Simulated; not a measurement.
# PH (SMILES [PH]) at UHSE06/cc-pVDZ

Aim: the energy change on altering one bond length of PH at UHSE06/cc-pVDZ, from 2 runs. 

The results are computed with an electronic-structure code.

57 further runs of the same task are left out: 57 set aside as unsound or not needed.

**What is known from experiment.**

The values here are for the free PH radical in the gas phase and its deuterated form PD, all taken from reference works. For the X ³Σ⁻ ground state, an equilibrium P–H bond length of 1.422 Å is tabulated [2]. Rotational analysis of the emission bands of ³¹P²H gives r₀ = 1.429 Å in the same state and 1.461 Å in the excited A ³Π state [3], so the bond lengthens by 0.032 Å on excitation. The r₀ values are effective lengths for the lowest vibrational level and include zero-point motion, which makes them longer than the equilibrium length by roughly 0.01 Å.

The rotational constants B₀, from the electronic emission spectrum, are 8.412 cm⁻¹ (X ³Σ⁻) and 8.025 cm⁻¹ (A ³Π) for ³¹P¹H, and 4.363 and 4.175 cm⁻¹ for the same two states of ³¹P²H [3]. Deuteration nearly halves B₀ because it almost doubles the reduced mass, while the drop from X to A in both isotopologues reflects the longer bond of the excited state. These constants also refer to the lowest vibrational level, and so lie slightly below the equilibrium constants.

The harmonic frequency ωₑ of the ground state is tabulated as 2380 cm⁻¹ [2], but this is an old value, and later measurements give about 2365 cm⁻¹. The electron affinity of the neutral radical is 1.03 eV [1].

Sources

[1] a printed reference work, on molecular dipole moments, polarizabilities and electron affinities
[2] a printed reference work, on ab initio calculations of small molecule properties
[3] a printed reference work, on spectroscopic constants of diatomic molecules

The runs below aren't set against these values.

### Step 1. The structure to begin with

The species is PH (2 atoms), meant as a triplet with charge 0. As SMILES, `[PH]`. The coordinates come from a GFN2-xTB relaxation.

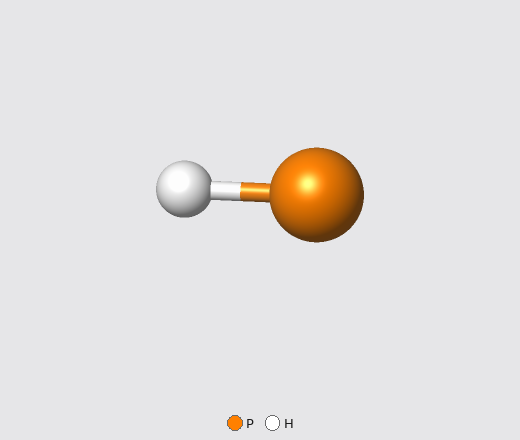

Viewed from a chosen angle; phosphorus orange, hydrogen white.

### Step 2. A single-point energy at UHSE06/cc-pVDZ

molecule.yaml reads:

```yaml
crystal:
  periodic: [false, false, false]
  atoms:
    - symbol: P
      position_ang: [0.000000, 0.000000, 0.000000]
    - symbol: H
      position_ang: [0.000000, 0.000000, 1.399070]
basis:
  gaussian:
    orbitals: cc-pVDZ
magnetization:
  spin_polarized: true
  initial_magnetization: 2
hamiltonian:
  xc: hse06
accuracy: high
```

Run with:

```
dft run molecule.yaml --threads 1 --pin off --max-ram 2610MiB --events-out events.jsonl --progress --plain --runs-dir runs
```

What it wrote:

```text
Warning: RAYON_NUM_THREADS=1 ignored (pool sized by the plan → 1); use --threads N
Functional definition: HSE06
  name "HSE06"
  parameter a = 0.25
  parameter omega = 0.11/bohr
  exchange = pbe_x - a*pbe_x_sr(omega) + a*exact_x_sr(omega)
  correlation = pbe_c
414 factors; integrals over basis functions are off by at most 2.8e-9 eV
52 factors; integrals over basis functions are off by at most 1.3e-9 eV
mean field evaluation 1: about -9299.0384 eV, gradient 4.2e0 eV
mean field evaluation 2: about -9299.1768 eV, gradient 1.6e0 eV
mean field evaluation 4: about -9299.1998 eV, gradient 1.4e-1 eV
mean field evaluation 8: about -9299.2010 eV, gradient 9.0e-4 eV
mean field evaluation 16: about -9299.2010 eV, gradient 1.3e-8 eV
mean field -9299.20104731 eV, -341.7393352637 hartree, gradient 1.1e-8 eV, S^2 2.007382; 0 other end points of the search recorded, 0 dependent functions left out
reference -9299.20104944 eV, -341.7393353420 hartree; 9, 7 occupied and 14, 16 virtual orbitals, 414 factors
Total energy: -9299.20104944 eV, -341.7393353420 hartree
```

It took 1.2 s on 1 thread of Arm Neoverse V1, shared host; peak memory 0.092 GiB.

### Step 3. The distorted shape at the same level

molecule.yaml reads:

```yaml
crystal:
  periodic: [false, false, false]
  atoms:
    - {symbol: P, position_ang: [0.000000, 0.000000, -0.349730]}
    - {symbol: H, position_ang: [0.000000, 0.000000, 1.399070]}
basis:
  gaussian: {orbitals: cc-pVDZ}
magnetization: {spin_polarized: true, initial_magnetization: 2}
hamiltonian: {xc: {name: HSE06}}
accuracy: high
```

Run with:

```
dft run molecule.yaml --threads 1 --pin off --max-ram 2610MiB --events-out events.jsonl --progress --plain --runs-dir runs
```

What it wrote:

```text
Warning: RAYON_NUM_THREADS=1 ignored (pool sized by the plan → 1); use --threads N
[... 6 set-up lines as earlier in the session ...]
410 factors; integrals over basis functions are off by at most 2.8e-9 eV
53 factors; integrals over basis functions are off by at most 1.6e-9 eV
mean field evaluation 1: about -9298.5219 eV, gradient 3.0e0 eV
mean field evaluation 2: about -9298.6074 eV, gradient 1.3e0 eV
mean field evaluation 4: about -9298.6259 eV, gradient 2.1e-1 eV
mean field evaluation 8: about -9298.6275 eV, gradient 6.9e-3 eV
mean field evaluation 16: about -9298.6275 eV, gradient 3.8e-7 eV
mean field -9298.62753498 eV, -341.7182590743 hartree, gradient 2.3e-8 eV, S^2 2.010383; 0 other end points of the search recorded, 0 dependent functions left out
reference -9298.62753707 eV, -341.7182591511 hartree; 9, 7 occupied and 14, 16 virtual orbitals, 410 factors
Total energy: -9298.62753707 eV, -341.7182591511 hartree
```

It took 1.3 s on 1 thread of Arm Neoverse V1, shared host; peak memory 0.092 GiB.

### Step 4. Outcome

Level: UHSE06/cc-pVDZ.

```
                                                         quantity          value
                                        first shape: total energy  -341.73934 Eh
                                                first shape: ⟨S²⟩          2.007
                                    distorted shape: total energy  -341.71826 Eh
                                            distorted shape: ⟨S²⟩          2.010
energy change with the P1–H2 bond stretched from 1.399 to 1.749 Å       0.574 eV
```

**Reading.** With the P1–H2 bond stretched from 1.399 to 1.749 Å the energy rises by 0.57 eV (13.2 kcal/mol). The first shape isn't relaxed at this level, so the change isn't measured from a minimum.
